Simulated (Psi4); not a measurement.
# GeH3F (fluorogermane): CEPA(1)/aug-pcseg-0

Aim: the energy difference between two shapes of GeH3F (fluorogermane) at CEPA(1)/aug-pcseg-0, from 2 runs. The job is set up through a Python script.

The calculation is run with Psi4 1.11.

**Experimental background.**

Vibrational spectroscopy of the gas gives all six fundamentals of this C₃ᵥ molecule, here as compiled values. The Ge–H stretches lie at 2120.6 cm⁻¹ (ν₁, a₁) and 2131.8 cm⁻¹ (ν₄, e) [1]. The GeH₃ deformations follow at 859.0 cm⁻¹ (ν₂, a₁) and 874.2 cm⁻¹ (ν₅, e), the Ge–F stretch at 689.1 cm⁻¹ (ν₃, a₁) and the GeH₃ rock at 642.5 cm⁻¹ (ν₆, e) [1]. These are observed fundamentals, so they include anharmonicity. It matters most for the Ge–H stretches, where harmonic wavenumbers lie higher by very roughly 70 cm⁻¹.

Microwave and infrared spectroscopy together give a Ge–F bond length of 1.732 Å in the gas, also a compiled value [2]. Zero-point motion generally makes a bond length derived from rotational constants slightly longer than the equilibrium one, here by perhaps a few thousandths of an ångström.

Photoelectron spectroscopy of the gas gives a compiled vertical ionisation energy of 12.3 eV for the 2e orbital [3]. The label counts valence orbitals only, since an all-electron numbering would also include e orbitals of the germanium core. The matching calculated quantity is the energy difference between cation and neutral molecule, both at the neutral geometry; an adiabatic value would also include the relaxation of the cation.

Sources

[1] a printed reference work, on vibrational frequencies of small polyatomic molecules
[2] a printed reference work, on gas-phase molecular structures, bond lengths and angles
[3] a printed reference work, on photoelectron ionization energies of small inorganic molecules

The runs below aren't set against these values.

### Step 1. The structure to begin with

GeH3F has 5 atoms, charge 0, and is taken as a singlet. As SMILES, `[F][GeH3]`. The coordinates come from a PBE0-D4/def2-TZVP relaxation.

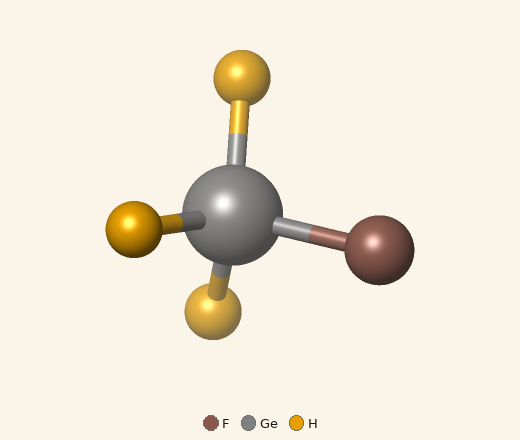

Viewed from a chosen angle; fluorine brown, germanium grey, hydrogen amber.

### Step 2. A single-point energy at CEPA(1)/aug-pcseg-0

Input file fgeh3.py:

```python
import psi4

psi4.set_memory(1600000000)
psi4.set_num_threads(1)
psi4.core.set_output_file('output.dat', False)

mol = psi4.geometry("""
0 1
F     -1.046500     0.474300     1.162200
Ge     0.068200    -0.041600    -0.072800
H      1.331000    -0.512000     0.658600
H     -0.627800    -1.178000    -0.831200
H      0.325100     1.183600    -0.958100
""")

psi4.set_options({
    'basis': 'aug-pcseg-0',
    'scf_type': 'pk',
    'freeze_core': True,
})

result, w = psi4.energy("cepa(1)", return_wfn=True)
print('E =', round(result, 9))
for k, v in sorted(psi4.core.scalar_variables().items()):
    print(f'{k:45s} {v:18.10f}')
```

On the command line:

```console
$ python fgeh3.py
```

output.dat:

```text
[...]
  Running in c1 symmetry.
[...]
  Nuclear repulsion =  126.699029936138061
[...]
  Multiplicity = 1
[...]
  Nalpha       = 22
  Nbeta        = 22
[...]
    Number of basis functions: 48
[...]
   @RHF iter   1: -2173.08952230642763   -3.80774e+00   2.34155e-02 ADIIS/DIIS
[...]
   @RHF iter  10: -2173.63735749821581    1.81899e-12   2.10280e-09 DIIS
[...]
    Orbital Energies [Eh]
    ---------------------
    Doubly Occupied:
       1A   -405.109241     2A    -51.686893     3A    -46.348954
       4A    -46.348484     5A    -46.348484     6A    -26.275038
       7A     -7.177554     8A     -5.274749     9A     -5.273452
      10A     -5.273452    11A     -1.742241    12A     -1.731070
      13A     -1.731070    14A     -1.727680    15A     -1.727679
      16A     -1.530965    17A     -0.781972    18A     -0.634456
      19A     -0.634455    20A     -0.611806    21A     -0.496556
      22A     -0.496524
[...]
  @RHF Final Energy: -2173.63735749821581
   => Energetics <=
    Nuclear Repulsion Energy =            126.6990299361380607
    One-Electron Energy =               -3282.7472243153524687
    Two-Electron Energy =                 982.4108368809988860
    Total Energy =                      -2173.6373574982153514
[...]
 Multipole Moments:
 ------------------------------------------------------------------------------------
     Multipole            Electronic (a.u.)      Nuclear  (a.u.)        Total (a.u.)
 ------------------------------------------------------------------------------------
 L = 1.  Multiply by 2.5417464519 to convert [e a0] to [Debye]
 Dipole X            :          0.5807374            0.2320869            0.8128242
 Dipole Y            :         -0.2681652           -0.1077987           -0.3759639
 Dipole Z            :         -0.6438797           -0.2568343           -0.9007140
 Magnitude           :                                                    1.2701645
[...]
      * SCS-MP2 total energy:                -2173.841340465626
[...]
      * MP2 total energy:                    -2173.841051044526
[...]
```

Standard output:

```text
E = -2173.856652074
CEPA(1) CORRELATION ENERGY                         -0.2192945755
CEPA(1) DOUBLES ENERGY                             -0.2192945755
CEPA(1) OPPOSITE-SPIN CORRELATION ENERGY           -0.1800016658
CEPA(1) SAME-SPIN CORRELATION ENERGY               -0.0392929097
CEPA(1) SINGLES ENERGY                              0.0000000000
CEPA(1) TOTAL ENERGY                            -2173.8566520738
CURRENT CORRELATION ENERGY                         -0.2192945755
CURRENT ENERGY                                  -2173.8566520738
CURRENT REFERENCE ENERGY                        -2173.6373574982
DD SOLVATION ENERGY                                 0.0000000000
HF KINETIC ENERGY                                2173.9126880820
HF POTENTIAL ENERGY                             -4347.5500455803
HF TOTAL ENERGY                                 -2173.6373574982
HF VIRIAL RATIO                                     1.9998733479
MP2 CORRELATION ENERGY                             -0.2036935463
MP2 DOUBLES ENERGY                                 -0.2036935463
MP2 OPPOSITE-SPIN CORRELATION ENERGY               -0.1570212907
MP2 SAME-SPIN CORRELATION ENERGY                   -0.0466722556
MP2 SINGLES ENERGY                                  0.0000000000
MP2 TOTAL ENERGY                                -2173.8410510445
NUCLEAR REPULSION ENERGY                          126.6990299361
ONE-ELECTRON ENERGY                             -3282.7472243154
PCM POLARIZATION ENERGY                             0.0000000000
PE ENERGY                                           0.0000000000
SCF ITERATION ENERGY                            -2173.6373574982
SCF ITERATIONS                                     10.0000000000
SCF TOTAL ENERGY                                -2173.6373574982
TWO-ELECTRON ENERGY                               982.4108368810
```

Run time: 2.9 s. Hardware: 1 thread of AMD EPYC 7B13 (Zen 3), shared host; peak memory 0.21 GiB.

### Step 3. The distorted shape

Input file calc.py:

```python
import psi4

psi4.set_memory('1600 MB')
psi4.set_num_threads(1)
psi4.set_output_file('output.dat', False)

mol = psi4.geometry("""
F     -1.91906034     0.86461206     2.14297021
Ge     0.21908729     0.01494584    -0.00507769
H      2.42143458    -1.00330851     1.23569002
H     -1.12876176    -2.18361633    -1.50954535
H      0.51359355     2.43097203    -1.75175533
units bohr
""")

psi4.set_options(dict(scf_type='pk', freeze_core=True))

e_tot = psi4.energy("cepa(1)/aug-pcseg-0")
print(f'cepa(1)/aug-pcseg-0 energy: {e_tot:.10f} Eh')
for k, v in sorted(psi4.core.scalar_variables().items()):
    print(f'{k:45s} {v:18.10f}')
```

On the command line:

```console
$ python calc.py
```

output.dat:

```text
[...]
  Running in c1 symmetry.
[...]
  Nuclear repulsion =  130.852464023891258
[...]
  Multiplicity = 1
[...]
  Nalpha       = 22
  Nbeta        = 22
[...]
    Number of basis functions: 48
[...]
   @RHF iter   1: -2173.07151543298141   -3.65488e+00   2.35778e-02 ADIIS/DIIS
[...]
   @RHF iter  10: -2173.62597132729798   -2.27374e-12   4.16792e-09 DIIS
[...]
    Orbital Energies [Eh]
    ---------------------
    Doubly Occupied:
       1A   -405.102359     2A    -51.680734     3A    -46.342589
       4A    -46.342449     5A    -46.342087     6A    -26.284756
       7A     -7.173534     8A     -5.271459     9A     -5.269467
      10A     -5.268975    11A     -1.747207    12A     -1.727891
      13A     -1.727407    14A     -1.723950    15A     -1.723413
      16A     -1.550099    17A     -0.787210    18A     -0.654924
      19A     -0.652168    20A     -0.623689    21A     -0.503599
      22A     -0.476125
[...]
  @RHF Final Energy: -2173.62597132729798
   => Energetics <=
    Nuclear Repulsion Energy =            130.8524640238912582
    One-Electron Energy =               -3291.0046877181030140
    Two-Electron Energy =                 986.5262523669134680
    Total Energy =                      -2173.6259713272984300
[...]
 Multipole Moments:
 ------------------------------------------------------------------------------------
     Multipole            Electronic (a.u.)      Nuclear  (a.u.)        Total (a.u.)
 ------------------------------------------------------------------------------------
 L = 1.  Multiply by 2.5417464519 to convert [e a0] to [Debye]
 Dipole X            :          0.9064637            0.0038005            0.9102642
 Dipole Y            :         -0.0635344           -0.1866199           -0.2501543
 Dipole Z            :         -0.1759832           -0.4642085           -0.6401917
 Magnitude           :                                                    1.1406154
[...]
      * SCS-MP2 total energy:                -2173.827448052542
[...]
      * MP2 total energy:                    -2173.827070887684
[...]
```

On the terminal:

```text
cepa(1)/aug-pcseg-0 energy: -2173.8431251671 Eh
CEPA(1) CORRELATION ENERGY                         -0.2171538398
CEPA(1) DOUBLES ENERGY                             -0.2171538398
CEPA(1) OPPOSITE-SPIN CORRELATION ENERGY           -0.1781648195
CEPA(1) SAME-SPIN CORRELATION ENERGY               -0.0389890203
CEPA(1) SINGLES ENERGY                              0.0000000000
CEPA(1) TOTAL ENERGY                            -2173.8431251671
CURRENT CORRELATION ENERGY                         -0.2171538398
CURRENT ENERGY                                  -2173.8431251671
CURRENT REFERENCE ENERGY                        -2173.6259713273
DD SOLVATION ENERGY                                 0.0000000000
HF KINETIC ENERGY                                2174.1168988889
HF POTENTIAL ENERGY                             -4347.7428702162
HF TOTAL ENERGY                                 -2173.6259713273
HF VIRIAL RATIO                                     1.9997741945
MP2 CORRELATION ENERGY                             -0.2010995604
MP2 DOUBLES ENERGY                                 -0.2010995604
MP2 OPPOSITE-SPIN CORRELATION ENERGY               -0.1551271597
MP2 SAME-SPIN CORRELATION ENERGY                   -0.0459724006
MP2 SINGLES ENERGY                                  0.0000000000
MP2 TOTAL ENERGY                                -2173.8270708877
NUCLEAR REPULSION ENERGY                          130.8524640239
ONE-ELECTRON ENERGY                             -3291.0046877181
PCM POLARIZATION ENERGY                             0.0000000000
PE ENERGY                                           0.0000000000
SCF ITERATION ENERGY                            -2173.6259713273
SCF ITERATIONS                                     10.0000000000
SCF TOTAL ENERGY                                -2173.6259713273
TWO-ELECTRON ENERGY                               986.5262523669
```

Wall time 2.9 s (1 thread of AMD EPYC 7B13 (Zen 3), shared host); peak memory 0.21 GiB.

### Step 4. Outcome

At CEPA(1)/aug-pcseg-0, 10 core orbitals frozen:

| quantity | value |
| --- | --- |
| first shape: total energy | -2173.85665 Eh |
| first shape: HOMO energy (Hartree–Fock orbitals) | -13.51 eV |
| first shape: LUMO energy (Hartree–Fock orbitals) | 1.27 eV |
| first shape: HOMO–LUMO gap (Hartree–Fock orbitals) | 14.78 eV |
| first shape: correlation energy (10 core orbitals frozen) | -219.3 mEh |
| distorted shape: total energy | -2173.84313 Eh |
| distorted shape: HOMO energy (Hartree–Fock orbitals) | -12.96 eV |
| distorted shape: LUMO energy (Hartree–Fock orbitals) | 1.34 eV |
| distorted shape: HOMO–LUMO gap (Hartree–Fock orbitals) | 14.29 eV |
| distorted shape: correlation energy (10 core orbitals frozen) | -217.2 mEh |
| energy change with the atoms displaced | 0.368 eV |

With the atoms displaced the energy rises by 0.37 eV (8.5 kcal/mol). The first shape isn't relaxed at this level, so the change isn't measured from a minimum.
